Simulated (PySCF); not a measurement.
**Si2 (SMILES [Si]=[Si]): levels of theory compared**

We compute a comparison of 6 runs (UB3LYP/6-31G*, U-wB97M-V/aug-cc-pVTZ, UB2PLYP/aug-cc-pVTZ, UB3LYP/aug-cc-pVTZ, UCAM-B3LYP/aug-cc-pVTZ, UM06-2X/aug-cc-pVTZ) of Si2. 

Program for the calculation: PySCF 2.14.0.

1 further run of the same task is left out (set aside as unsound or not needed).

**What is known from experiment.**

Disilicon, Si₂: bond, vibration and ionisation of the free molecule

Si₂ has a triplet ground state, X ³Σg⁻, in which a filled σ orbital and two unpaired electrons in the bonding π orbitals together make up roughly a double bond. Reference works put its equilibrium length at 2.24 Å [2], 2.245 Å [3] and 2.25 Å [4], which agree within rounding. The harmonic frequency ωe of the same state is compiled as 510.9 cm⁻¹ [2] and 511.0 cm⁻¹ [4], from spectroscopic data.

The strength of the bond is less settled: the compiled dissociation energies are 314 kJ/mol [5] and 78.1 kcal/mol [6], the second being higher by about 13 kJ/mol. It also lies above the usual value of about 310 kJ/mol, to which the first is close. A dissociation energy taken at zero kelvin, from the lowest vibrational level to ground-state atoms, is smaller than the well depth from a calculation without spin-orbit coupling by about 7 kJ/mol, of which zero-point motion makes up about 3 and the spin-orbit lowering of the two atoms about 4.

Removing one electron from the dimer takes 7.92 eV, a compiled first ionisation potential [1].

Two excited states are represented by compiled frequencies from electronic absorption of matrix-isolated molecules. The D ³Πu state has ωe = 530 cm⁻¹, for silicon vapour trapped in neon or argon [7], slightly above the ground-state frequency. The H ³Σu⁻ state has only 260 cm⁻¹, at 14 K in a matrix where silane had been photolysed [7], which points to a much softer bond.

Sources

[1] a printed reference work, on ionic radii, ionisation potentials and electron affinities
[2] a printed reference work, on molecular orbitals and spectroscopic parameters of dimers
[3] a printed reference work, on spectroscopic constants of diatomic molecules
[4] a printed reference work, on spectroscopic constants of diatomic molecules
[5] a printed reference work, on melting points, boiling points and bond dissociation energies
[6] a printed reference work, on polar covalent bond energies of small molecules
[7] a printed reference work, on spectra of matrix-isolated diatomic molecules

The runs below aren't set against these values.

## Step 1: The structure to begin with

The species is Si2 (2 atoms), meant as a triplet with charge 0. SMILES: `[Si]=[Si]`. The Si1–Si2 distance was set to 2.500 Å, away from the relaxed value.

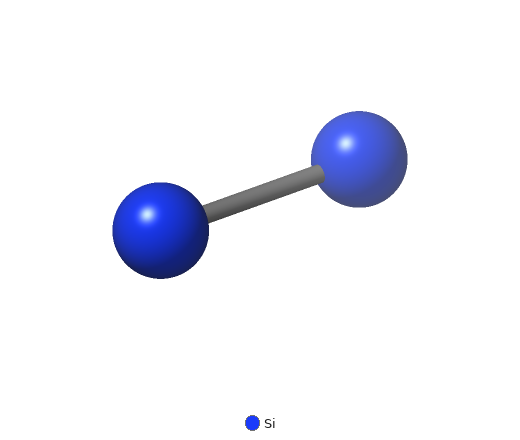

Viewed from a chosen angle; silicon blue.

## Step 2: A single-point energy at UB3LYP/6-31G(d) (spherical functions) (run 1)

Contents of job.py:

```python
from pyscf import gto, dft

mol = gto.M(
    atom=[
    ('Si', (0.000000, 0.000000, -0.326090)),
    ('Si', (0.000000, 0.000000, 2.174210)),
],
    spin=2,
    basis='6-31g*',
    max_memory=1860,
    verbose=3,
)

mf = dft.UKS(mol, xc='b3lyp')
mf.conv_tol = 1e-10
mf.grids.level = 5
mf.kernel()
if not mf.converged:
    mf = mf.newton().run(mf.mo_coeff, mf.mo_occ)

etot = mf.e_tot
print('E(%s) = %.9f' % ('B3LYP', etot))
```

Command:

```bash
$ OMP_NUM_THREADS=1 python job.py
```

Standard output:

```text
WARN: HOMO -0.165704870061073 >= LUMO -0.165704870061075

converged SCF energy = -578.84480757029  <S^2> = 2.0033986  2S+1 = 3.0022649
E(B3LYP) = -578.844807570
```

Wall time 3.3 s (1 thread of Arm Neoverse V2, shared host); peak memory 0.23 GiB.

## Step 3: A single-point energy at U-wB97M-V/aug-cc-pVTZ (run 2)

Contents of calc.py:

```python
from pyscf import gto, dft

mol = gto.Mole()
mol.atom = '''
Si     0.000000     0.000000    -0.616221
Si     0.000000     0.000000     4.108661
'''
mol.spin = 2
mol.verbose = 3
mol.unit = 'bohr'
mol.max_memory = 1860
mol.basis = 'aug-cc-pvtz'
mol.build()

mf = dft.UKS(mol)
mf.xc = 'wb97m-v'
mf.grids.level = 5
mf.conv_tol = 1e-10
mf.nlcgrids.level = 1
mf.kernel()
if not mf.converged:
    mf = mf.newton().run(mf.mo_coeff, mf.mo_occ)

energy = mf.e_tot
print('Final energy', energy)
```

Command:

```bash
$ OMP_NUM_THREADS=1 python calc.py
```

Standard output:

```text
WARN: HOMO -0.147500495953448 >= LUMO -0.147500495953451

converged SCF energy = -578.825381007414  <S^2> = 2.0027586  2S+1 = 3.0018385
Final energy -578.8253810074143
```

Wall time 40 s (1 thread of Arm Neoverse V2, shared host); peak memory 0.54 GiB.

Run 3 isn't shown in full; the table further down has it.

## Step 4: The energy at UB3LYP/aug-cc-pVTZ (run 4)

Contents of input.py:

```python
from pyscf import gto, dft

system = gto.Mole()
system.atom = '''
Si       0.000000       0.000000      -0.326090
Si       0.000000       0.000000       2.174210
'''
system.max_memory = 1860
system.basis = 'aug-cc-pvtz'
system.verbose = 3
system.spin = 2
system.build()

mf = dft.UKS(system, xc='b3lyp')
mf.grids.level = 5
mf.conv_tol = 1e-10
mf.kernel()
if not mf.converged:
    mf = mf.newton().run(mf.mo_coeff, mf.mo_occ)

e_final = mf.e_tot
print('E(%s) = %.9f' % ('B3LYP', e_final))
```

Command:

```bash
$ OMP_NUM_THREADS=1 python input.py
```

Standard output:

```text
WARN: HOMO -0.16745080833323 >= LUMO -0.167450808333234

converged SCF energy = -578.902623680364  <S^2> = 2.0045433  2S+1 = 3.0030273
E(B3LYP) = -578.902623680
```

Wall time 11 s (1 thread of Arm Neoverse V2, shared host); peak memory 0.48 GiB.

Run 5 isn't shown in full; the table further down has it.

## Step 5: The energy at UM06-2X/aug-cc-pVTZ (run 6)

Contents of start.xyz:

```xyz
2

Si     0.000000     0.000000    -0.326090
Si     0.000000     0.000000     2.174210
```

Contents of run.py:

```python
from pyscf import gto, dft

mol = gto.M(
    atom='start.xyz',
    max_memory=1860,
    basis='aug-cc-pvtz',
    spin=2,
    verbose=4,
)

calc0 = dft.UKS(mol, xc='m06-2x')
calc0.grids.level = 5
calc0.conv_tol = 1e-10
calc0.kernel()
if not calc0.converged:
    calc0 = calc0.newton().run(calc0.mo_coeff, calc0.mo_occ)

e_tot = calc0.e_tot
print('E(%s) = %.9f' % ('M06-2X', e_tot))
```

Command:

```bash
$ OMP_NUM_THREADS=1 python run.py
```

Standard output:

```text
PySCF version 2.14.0

[... 52 lines left out ...]
WARN: HOMO -0.1594055981409 >= LUMO -0.159405598140903
[... 38 lines left out ...]
converged SCF energy = -578.823679911898  <S^2> = 2.0055803  2S+1 = 3.0037179
E(M06-2X) = -578.823679912
```

It took 25 s on 1 thread of Arm Neoverse V2, shared host; peak memory 0.54 GiB.

## Step 6: All runs side by side

```csv
run,level,nlc grid,frozen core orbitals,energy (Eh),dipole moment (D),HOMO energy (eV),LUMO energy (eV),wall time
1,UB3LYP/6-31G* (spherical functions),–,–,-578.844808,0.00,-5.54,-3.67,3.3 s
2,U-wB97M-V/aug-cc-pVTZ,1,–,-578.825381,0.00,-7.50,-1.62,40 s
3,UB2PLYP/aug-cc-pVTZ,–,10,-578.624582,0.00,-6.47,-2.20,13 s
4,UB3LYP/aug-cc-pVTZ,–,–,-578.902624,0.00,-5.59,-3.67,11 s
5,UCAM-B3LYP/aug-cc-pVTZ,–,–,-578.863005,0.00,-6.89,-2.39,19 s
6,UM06-2X/aug-cc-pVTZ,–,–,-578.823680,0.00,-6.55,-3.02,25 s
```

## Step 7: Results

```
                                 quantity          value
                      run 6: total energy  -578.82368 Eh
                     run 6: dipole moment         0.00 D
run 6: HOMO energy (highest over α and β)       -6.55 eV
 run 6: LUMO energy (lowest over α and β)       -3.02 eV
                              run 6: ⟨S²⟩          2.006
```

In words: Totals of different functionals can't be ranked against each other. All runs together took 1.9 min, the longest 40 s.
